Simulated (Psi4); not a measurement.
# UB2PLYP/def2-TZVP (density fitting for correlation, ints tolerance 1e-12, sweep point 6) run of PH (SMILES [PH])

What is the vertical electron affinity of PH at UB2PLYP/def2-TZVP (density fitting for correlation, ints tolerance 1e-12, sweep point 6)? 

The calculation is run with Psi4 1.11.

4 further runs of the same task are left out: 4 set aside as unsound or not needed.

**What is known from experiment.**

The values here are for the free PH radical in the gas phase and its deuterated form PD, all taken from reference works. For the X ³Σ⁻ ground state, an equilibrium P–H bond length of 1.422 Å is tabulated [2]. Rotational analysis of the emission bands of ³¹P²H gives r₀ = 1.429 Å in the same state and 1.461 Å in the excited A ³Π state [3], so the bond lengthens by 0.032 Å on excitation. The r₀ values are effective lengths for the lowest vibrational level and include zero-point motion, which makes them longer than the equilibrium length by roughly 0.01 Å.

The rotational constants B₀, from the electronic emission spectrum, are 8.412 cm⁻¹ (X ³Σ⁻) and 8.025 cm⁻¹ (A ³Π) for ³¹P¹H, and 4.363 and 4.175 cm⁻¹ for the same two states of ³¹P²H [3]. Deuteration nearly halves B₀ because it almost doubles the reduced mass, while the drop from X to A in both isotopologues reflects the longer bond of the excited state. These constants also refer to the lowest vibrational level, and so lie slightly below the equilibrium constants.

The harmonic frequency ωₑ of the ground state is tabulated as 2380 cm⁻¹ [2], but this is an old value, and later measurements give about 2365 cm⁻¹. The electron affinity of the neutral radical is 1.03 eV [1].

Sources

[1] a printed reference work, on molecular dipole moments, polarizabilities and electron affinities
[2] a printed reference work, on ab initio calculations of small molecule properties
[3] a printed reference work, on spectroscopic constants of diatomic molecules

The runs below aren't set against these values.

**1. The system as given**

PH has 2 atoms, charge 0, and is taken as a triplet. As SMILES, `[PH]`. Geometry: relaxed at PBE0-D4/def2-TZVP.

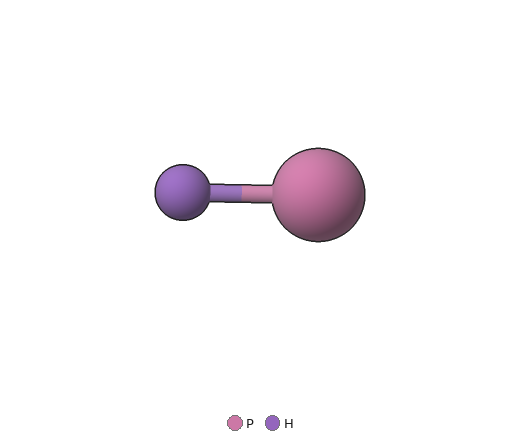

The structure, seen from a chosen angle (phosphorus pink, hydrogen purple).

**2. A single-point energy at UB2PLYP/def2-TZVP (density fitting for correlation, ints tolerance 1e-12, sweep point 6)**

Contents of calc.dat:

```
memory 1600 MB

molecule mol {
  0 3
  P      0.000000     0.000000    -0.014610
  H      0.000000     0.000000     1.413680
  symmetry c1
}

set reference uks
set puream true
set scf_type direct
set dft_radial_points 99
set dft_spherical_points 590
set num_frozen_docc 5
set ints_tolerance 1e-12
set maxiter 100

E, wfn = energy("b2plyp/def2-TZVP", return_wfn=True)
```

Started as:

```
$ psi4 -i calc.dat -o calc.out -n 1
```

calc.out:

```text
[...]
  Running in c1 symmetry.
[...]
  Nuclear repulsion =    5.557455530774563
[...]
  Multiplicity = 3
[...]
  Nalpha       = 9
  Nbeta        = 7
[...]
    Number of basis functions: 43
[...]
   @DF-UKS iter   1:  -341.71012316288494   -4.57647e-01   5.84900e-03 DIIS/ADIIS
[...]
   @UKS iter  10:  -341.72381329027530   -1.54188e-08   5.29282e-07 DIIS
[...]
   @S^2 Observed:                2.011830372E+00
[...]
    Orbital Energies [Eh]
    ---------------------
    Alpha Occupied:
       1A    -78.293217     2A     -6.960643     3A     -5.016873
       4A     -5.016873     5A     -5.005648     6A     -0.715994
       7A     -0.401774     8A     -0.307467     9A     -0.307467
    Alpha Virtual:
      10A      0.074688    11A      0.208955    12A      0.272689
      13A      0.272689    14A      0.304181    15A      0.310949
      16A      0.310949    17A      0.314697    18A      0.314697
      19A      0.491954    20A      0.623703    21A      1.290352
      22A      1.290352    23A      1.293013    24A      1.299674
      25A      1.299674    26A      1.308048    27A      1.308048
[...]
  @UKS Final Energy:  -341.72381329027530
   => Energetics <=
    Nuclear Repulsion Energy =              5.5574555307745630
    One-Electron Energy =                -483.3116735184479467
    Two-Electron Energy =                 147.2618500523583407
    DFT Exchange-Correlation Energy =     -11.2314453549602469
    Empirical Dispersion Energy =           0.0000000000000000
    VV10 Nonlocal Energy =                  0.0000000000000000
    Total Energy =                       -341.7238132902753023
[...]
 Multipole Moments:
 ------------------------------------------------------------------------------------
     Multipole            Electronic (a.u.)      Nuclear  (a.u.)        Total (a.u.)
 ------------------------------------------------------------------------------------
 L = 1.  Multiply by 2.5417464519 to convert [e a0] to [Debye]
 Dipole X            :         -0.0000000            0.0000000           -0.0000000
 Dipole Y            :          0.0000000            0.0000000            0.0000000
 Dipole Z            :         -1.1514337            1.3381952            0.1867615
 Magnitude           :                                                    0.1867615
[...]
```

It took 6 s on 1 thread of Intel Xeon at 2.70GHz, shared host; peak memory 0.34 GiB.

**3. The doublet anion, same level**

Contents of job.inp:

```
memory 1600 MB

molecule mol {
  -1 2
  P      0.000000     0.000000    -0.014610
  H      0.000000     0.000000     1.413680
  units angstrom
  symmetry c1
}

set reference uks
set puream true
set scf_type direct
set dft_radial_points 99
set dft_spherical_points 590
set num_frozen_docc 5
set ints_tolerance 1e-12
set maxiter 100

energy("b2plyp/def2-TZVP")
```

Started as:

```
$ psi4 job.inp job.out -n 1
```

job.out:

```text
[...]
  Running in c1 symmetry.
[...]
  Nuclear repulsion =    5.557455530774563
[...]
  Multiplicity = 2
[...]
  Nalpha       = 9
  Nbeta        = 8
[...]
    Number of basis functions: 43
[...]
   @DF-UKS iter   1:  -341.64840985106332   -3.95934e-01   9.48528e-03 DIIS/ADIIS
[...]
   @UKS iter  12:  -341.73397564760694   -5.61607e-09   2.50069e-07 DIIS
[...]
   @S^2 Observed:                7.575298032E-01
[...]
    Orbital Energies [Eh]
    ---------------------
    Alpha Occupied:
       1A    -77.975613     2A     -6.643839     3A     -4.702351
       4A     -4.692869     5A     -4.689136     6A     -0.403669
       7A     -0.120484     8A     -0.022398     9A      0.020536
    Alpha Virtual:
      10A      0.302802    11A      0.437422    12A      0.504859
      13A      0.530510    14A      0.554373    15A      0.584301
      16A      0.609253    17A      0.611815    18A      0.612365
      19A      0.745983    20A      0.887743    21A      1.565896
      22A      1.574876    23A      1.588932    24A      1.594945
      25A      1.611019    26A      1.615026    27A      1.619056
[...]
  @UKS Final Energy:  -341.73397564760694
   => Energetics <=
    Nuclear Repulsion Energy =              5.5574555307745630
    One-Electron Energy =                -488.1525244349466561
    Two-Electron Energy =                 152.1987469780145830
    DFT Exchange-Correlation Energy =     -11.3376537214494615
    Empirical Dispersion Energy =           0.0000000000000000
    VV10 Nonlocal Energy =                  0.0000000000000000
    Total Energy =                       -341.7339756476069397
[...]
 Multipole Moments:
 ------------------------------------------------------------------------------------
     Multipole            Electronic (a.u.)      Nuclear  (a.u.)        Total (a.u.)
 ------------------------------------------------------------------------------------
 L = 1.  Multiply by 2.5417464519 to convert [e a0] to [Debye]
 Dipole X            :         -0.0000000            0.0000000           -0.0000000
 Dipole Y            :          0.0000000            0.0000000            0.0000000
 Dipole Z            :         -1.2699563            1.3381952            0.0682389
 Magnitude           :                                                    0.0682389
[...]
```

It took 6.6 s on 1 thread of Intel Xeon at 2.70GHz, shared host; peak memory 0.34 GiB.

**4. Summary of results**

Level: UB2PLYP/def2-TZVP (density fitting for correlation, ints tolerance 1e-12, sweep point 6), 5 core orbitals frozen.

| quantity | value |
| --- | --- |
| triplet PH: total energy | -341.75845 Eh |
| triplet PH: HOMO energy (SCF part's orbitals) (highest over α and β) | -8.37 eV |
| triplet PH: LUMO energy (SCF part's orbitals) (lowest over α and β) | -1.47 eV |
| triplet PH: ⟨S²⟩ | 2.012 |
| doublet anion: total energy | -341.77916 Eh |
| doublet anion: HOMO energy (SCF part's orbitals) (highest over α and β) | 0.88 eV |
| doublet anion: LUMO energy (SCF part's orbitals) (lowest over α and β) | 5.41 eV |
| doublet anion: ⟨S²⟩ | 0.758 |
| vertical electron affinity (to the doublet anion) | 0.564 eV |

In words: At fixed nuclei the extra electron is bound by 0.56 eV (13.0 kcal/mol). The basis has no diffuse functions, so the error can be as large as this value. The HOMO (doublet anion) lies at positive energy, 0.88 eV; only total energies tell whether the electron is bound.
